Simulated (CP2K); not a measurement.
# SiCl4 (SMILES Cl[Si](Cl)(Cl)Cl): HF/3-21G

What is the vertical ionisation energy of SiCl4 at HF/3-21G? 

The calculation is run with CP2K 2026.2.

4 further runs of the same task are left out: 4 that didn't finish.

**What is known from experiment.**

Silicon tetrachloride is a tetrahedral molecule, described here mainly in the gas phase by values compiled in reference works, which serve for orientation rather than as fine tests. The Si–Cl bond length is 202.0 pm [5].

Photoelectron spectroscopy of the valence shell gives an adiabatic ionisation energy of 11.79 ± 0.01 eV for the 1t₁ orbital [1]. The vertical value for the same orbital is 12.12 ± 0.02 eV [1], which is 0.33 eV higher, so the two should not be interchanged in a comparison. Further vertical energies include 13.03 ± 0.03 eV for 3t₂, 15.27 ± 0.01 eV for 2t₂ and 18.10 ± 0.02 eV for 2a₁ [1].

In the core region, the Si 2p binding energy of the gas is 110.3 eV, also from photoelectron spectroscopy [7]. Spin–orbit coupling, absent from a scalar-relativistic calculation, places 2p₃/₂ roughly 0.2 eV below the weighted mean of the Si 2p level and 2p₁/₂ roughly 0.4 eV above it.

The compiled vibrational frequencies, which probably come from Raman spectra of the liquid, are 150 cm⁻¹ for the doubly degenerate bend, 221 cm⁻¹ for the triply degenerate bend and 424 cm⁻¹ for the symmetric stretch [8]. For the triply degenerate stretch the same compilation gives 608 cm⁻¹ [8], an older value that is low beside the usual gas-phase one near 620 cm⁻¹.

The enthalpy of formation of the gas from the elements is tabulated as −657.0 kJ/mol [2] and as −662.75 kJ/mol [3], a difference of 5.75 kJ/mol. An older compiled value at 298.15 K, −150 ± 1 kcal/mol [4], is about 30 to 35 kJ/mol less negative than these, well outside its stated uncertainty, and is doubtful.

The tabulated mean Si–Cl bond energy is 381 kJ/mol [6], which is low beside the mean of roughly 400 kJ/mol that follows from the first two formation enthalpies above. It is also well below the energy needed to remove the first chlorine atom from SiCl₄ and is not to be compared with a calculated first dissociation energy.

Sources

[1] a printed reference work, on photoelectron ionization energies of small inorganic molecules
[2] a printed reference work, on standard thermodynamic data of inorganic and organic substances
[3] a printed reference work, on thermochemical and exergy tables of inorganic chemicals
[4] a printed reference work, on thermodynamic tables of gaseous halides and elements
[5] a printed reference work, on bond lengths and angles of period 3 molecules
[6] a printed reference work, on properties and production of silicon halides
[7] a printed reference work, on core-level binding energies from photoelectron spectroscopy
[8] a printed reference work, on molecular constants of gaseous chlorine compounds

The runs below aren't set against these values.

## (1) Starting point

SiCl4: 5 atoms, total charge 0, spin state singlet. SMILES: `Cl[Si](Cl)(Cl)Cl`. The coordinates come from a PBE0-D4/def2-TZVP relaxation.

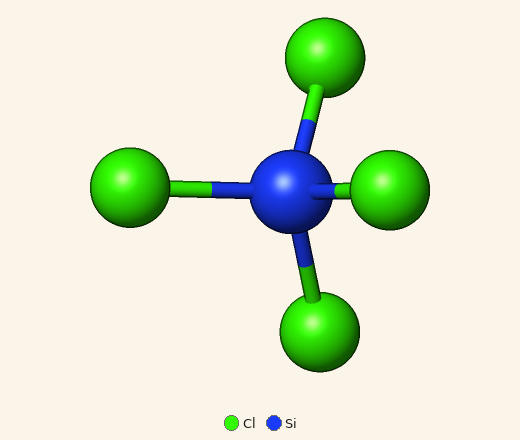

Viewed from a chosen angle; chlorine green, silicon blue.

## (2) A single-point energy at HF/3-21G

Contents of mol.inp:

```
&GLOBAL
   PROJECT_NAME mol
   RUN_TYPE ENERGY
   PRINT_LEVEL MEDIUM
&END

&FORCE_EVAL
   METHOD QUICKSTEP
   &DFT
      BASIS_SET_FILE_NAME ./3_21g.basis
      POTENTIAL_FILE_NAME POTENTIAL
      # Quickstep
      &QS
         METHOD GAPW
         EPS_DEFAULT 1.0E-10
      &END
      # real-space grids
      &MGRID
         CUTOFF 280
         REL_CUTOFF 50
         NGRIDS 4
      &END
      &POISSON
         PERIODIC NONE
         POISSON_SOLVER MULTIPOLE
      &END
      &SCF
         SCF_GUESS ATOMIC
         EPS_SCF 1.0E-07
         MAX_SCF 100
         ADDED_MOS 5
         &DIAGONALIZATION
            ALGORITHM STANDARD
         &END
         &MIXING
            METHOD DIRECT_P_MIXING
            ALPHA 0.4
         &END
      &END
      # exchange and correlation
      &XC
         &XC_FUNCTIONAL NONE
         &END
         # exact exchange
         &HF
            FRACTION 1
            &SCREENING
               EPS_SCHWARZ 1.0E-10
            &END
            &MEMORY
               MAX_MEMORY 1050
            &END
         &END
      &END
      &PRINT
         &MOMENTS
            PERIODIC F
            REFERENCE COM
            MAX_MOMENT 1
         &END
         &MO ON
            ENERGIES T
            OCCUPATION_NUMBERS T
            NDIGITS 6
            &EACH
               QS_SCF 0
            &END
            ADD_LAST NUMERIC
         &END
         &LOWDIN ON
         &END
         &HIRSHFELD OFF
         &END
         &MO_MOLDEN ON
            NDIGITS 8
         &END
      &END
   &END
   &SUBSYS
      &CELL
         ABC 9.9 10.1 10.2
         PERIODIC NONE
      &END
      &COORD
         Cl    -0.962600    -0.087600     1.762300
         Si     0.010000    -0.014700    -0.008300
         Cl     1.655400    -1.185900     0.078100
         Cl    -1.212100    -0.676900    -1.476100
         Cl     0.559300     1.891400    -0.397500
      &END
      &TOPOLOGY
         &CENTER_COORDINATES
         &END
      &END
      &KIND Cl
         BASIS_SET 3-21G
         POTENTIAL ALL
         LEBEDEV_GRID 194
         RADIAL_GRID 100
      &END
      &KIND Si
         BASIS_SET 3-21G
         POTENTIAL ALL
         LEBEDEV_GRID 194
         RADIAL_GRID 100
      &END
   &END
&END
```

Launch:

```
OMP_NUM_THREADS=1 cp2k.psmp mol.inp > mol.out
```

Log:

```text
CP2K| version string:                                       CP2K version 2026.2
[...]
 GLOBAL| Method name                                                        CP2K
[...]
 GLOBAL| Run type                                                         ENERGY
[...]
 DFT| Spin restricted Kohn-Sham (RKS) calculation                            RKS
 DFT| Multiplicity                                                             1
[...]
 DFT| Charge                                                                   0
[...]
 QS| Method:                                                                GAPW
[...]
 QS| Density cutoff [a.u.]:                                                140.0
[...]
 QS| Relative density cutoff [a.u.]:                                        25.0
[...]
                             - Atoms:                                          5
[...]
                             - Spherical basis functions:                     65
[...]
 Number of electrons:                                                         82
[...]
     1 P_Mix/Diag. 0.40E+00    1.2     0.58481652     -2117.7483814241 -2.12E+03
[...]
    14 DIIS/Diag.  0.34E-07    0.3     0.00000003     -2116.7258308202  1.36E-12
  *** SCF run converged in    14 steps ***
[...]
  Overlap energy of the core charge distribution:               0.00000005303641
  Self energy of the core charge distribution:               -921.03011283156457
  Core Hamiltonian energy:                                  -1213.75803716094856
  Hartree energy:                                             148.91855420899265
  Exchange-correlation energy:                                  0.00000000000000
  Hartree-Fock Exchange energy:                              -130.63575122624169
[...]
                     Mulliken Population Analysis
 #  Atom  Element  Kind  Atomic population                           Net charge
       1     Cl       1         17.317466                             -0.317466
       2     Si       2         12.729515                              1.270485
       3     Cl       1         17.317797                             -0.317797
       4     Cl       1         17.318266                             -0.318266
       5     Cl       1         17.316954                             -0.316954
 # Total charge                             82.000000                 -0.000000
[...]
  Dipole moment [Debye]
    X=  0.3227195E-02 Y=  0.8413577E-02 Z=  0.3996360E-02  Total=      0.0098577
 ENERGY| Total FORCE_EVAL ( QS ) energy [hartree]          -2116.725830820229021
[...]
```

Run time: 5.4 s. Hardware: 1 thread of Arm Neoverse V1, shared host; peak memory 0.52 GiB.

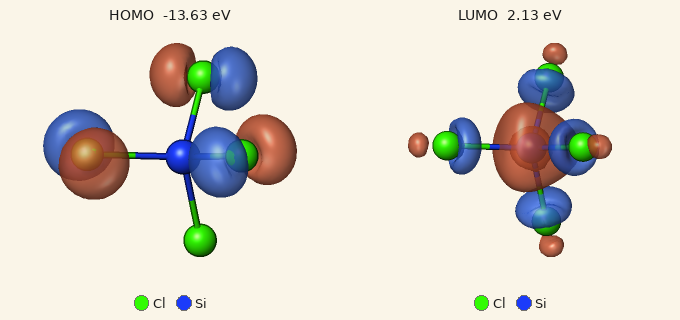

Frontier orbitals of this run, surfaces at ±0.2 Å^-3/2.

## (3) The doublet cation

Contents of mol.inp:

```
&global
  project mol
  run_type ENERGY
  print_level MEDIUM
&end global

&force_eval
  method QS
  &dft
    basis_set_file_name ./3_21g.basis
    potential_file_name POTENTIAL
    charge 1
    multiplicity 2
    uks T
    &qs
      method GAPW
      eps_default 1.0E-10
    &end qs
    ! plane-wave cutoff in Ry
    &mgrid
      cutoff 280
      rel_cutoff 50
      ngrids 4
    &end mgrid
    ! cluster boundary conditions
    &poisson
      periodic NONE
      poisson_solver MULTIPOLE
    &end poisson
    ! self-consistent field
    &scf
      scf_guess ATOMIC
      eps_scf 1.0E-06
      max_scf 40
      &ot
        minimizer CG
        preconditioner FULL_SINGLE_INVERSE
        linesearch 3PNT
      &end ot
      &outer_scf
        eps_scf 1.0E-06
        max_scf 10
      &end outer_scf
    &end scf
    &xc
      &xc_functional NONE
      &end xc_functional
      &hf
        fraction 1
        &screening
          eps_schwarz 1.0E-10
        &end screening
        &memory
          max_memory 1050
        &end memory
      &end hf
    &end xc
    ! extra output
    &print
      &moments
        periodic F
        reference COM
        max_moment 1
      &end moments
      &mo_cubes
        nlumo 3
        nhomo -1
        write_cube F
      &end mo_cubes
      &lowdin ON
      &end lowdin
      &hirshfeld OFF
      &end hirshfeld
      &mo_molden ON
        ndigits 8
        nlumo 3
      &end mo_molden
    &end print
  &end dft
  &subsys
    ! box in angstrom
    &cell
      abc 9.9 10.1 10.2
      periodic NONE
    &end cell
    &coord
      Cl    -0.962600    -0.087600     1.762300
      Si     0.010000    -0.014700    -0.008300
      Cl     1.655400    -1.185900     0.078100
      Cl    -1.212100    -0.676900    -1.476100
      Cl     0.559300     1.891400    -0.397500
    &end coord
    &topology
      &center_coordinates
      &end center_coordinates
    &end topology
    &kind Cl
      basis_set 3-21G
      potential ALL
      lebedev_grid 194
      radial_grid 100
    &end kind
    &kind Si
      basis_set 3-21G
      potential ALL
      lebedev_grid 194
      radial_grid 100
    &end kind
  &end subsys
&end force_eval
```

Launch:

```
OMP_NUM_THREADS=1 cp2k.psmp -i mol.inp -o mol.out
```

Log:

```text
CP2K| version string:                                       CP2K version 2026.2
[...]
 GLOBAL| Method name                                                        CP2K
[...]
 GLOBAL| Run type                                                         ENERGY
[...]
 DFT| Spin unrestricted (spin-polarized) Kohn-Sham calculation               UKS
 DFT| Multiplicity                                                             2
[...]
 DFT| Charge                                                                   1
[...]
 QS| Method:                                                                GAPW
[...]
 QS| Density cutoff [a.u.]:                                                140.0
[...]
 QS| Relative density cutoff [a.u.]:                                        25.0
[...]
                             - Atoms:                                          5
[...]
                             - Spherical basis functions:                     65
[...]
 Number of electrons:                                                         41
[...]
     1 OT CG       0.64E-01    1.3     0.43972499     -2069.3941903234 -2.07E+03
[...]
    35 OT CG       0.29E-02    0.5     0.00000083     -2116.2687479767 -1.86E-11
  *** SCF run converged in    35 steps ***
[...]
  Overlap energy of the core charge distribution:               0.00000005303641
  Self energy of the core charge distribution:               -921.03011283156457
  Core Hamiltonian energy:                                  -1214.04204128593437
  Hartree energy:                                             149.31575748479767
  Exchange-correlation energy:                                  0.00000000000000
  Hartree-Fock Exchange energy:                              -130.30220477024633
[...]
                     Mulliken Population Analysis
 #  Atom  Element  Kind  Atomic population (alpha,beta) Net charge  Spin moment
       1     Cl       1         8.608471     8.546169    -0.154640     0.062301
       2     Si       2         6.397115     6.478081     1.124804    -0.080966
       3     Cl       1         8.602363     8.558780    -0.161143     0.043583
       4     Cl       1         8.806744     7.830266     0.362990     0.976478
       5     Cl       1         8.585307     8.586705    -0.172012    -0.001397
 # Total charge and spin       41.000000    40.000000     1.000000     1.000000
[...]
  Dipole moment [Debye]
    X= -0.3341867E+01 Y= -0.1932556E+01 Z= -0.3798641E+01  Total=      5.4159506
[...]
 HOMO - LUMO gap [eV] :    7.338726
 ENERGY| Total FORCE_EVAL ( QS ) energy [hartree]          -2116.268747976715076
[...]
```

Wall time 6.6 min (1 thread of Arm Neoverse V1, shared host); peak memory 0.54 GiB.

## (4) Summary of results

At HF/3-21G:

```
                                          quantity           value
                       singlet SiCl4: total energy  -2116.72583 Eh
                      singlet SiCl4: dipole moment          0.01 D
                        singlet SiCl4: HOMO energy       -13.63 eV
                        singlet SiCl4: LUMO energy         2.13 eV
                      singlet SiCl4: HOMO–LUMO gap        15.77 eV
                      doublet cation: total energy  -2116.26875 Eh
doublet cation: HOMO energy (highest over α and β)       -18.32 eV
 doublet cation: LUMO energy (lowest over α and β)       -10.98 eV
                              doublet cation: ⟨S²⟩           0.754
vertical ionisation energy (to the doublet cation)       12.438 eV
```

The vertical ionisation energy comes to 12.44 eV (287 kcal/mol). −ε(HOMO) before ionisation, 13.63 eV, is 1.19 eV above this ionisation energy.
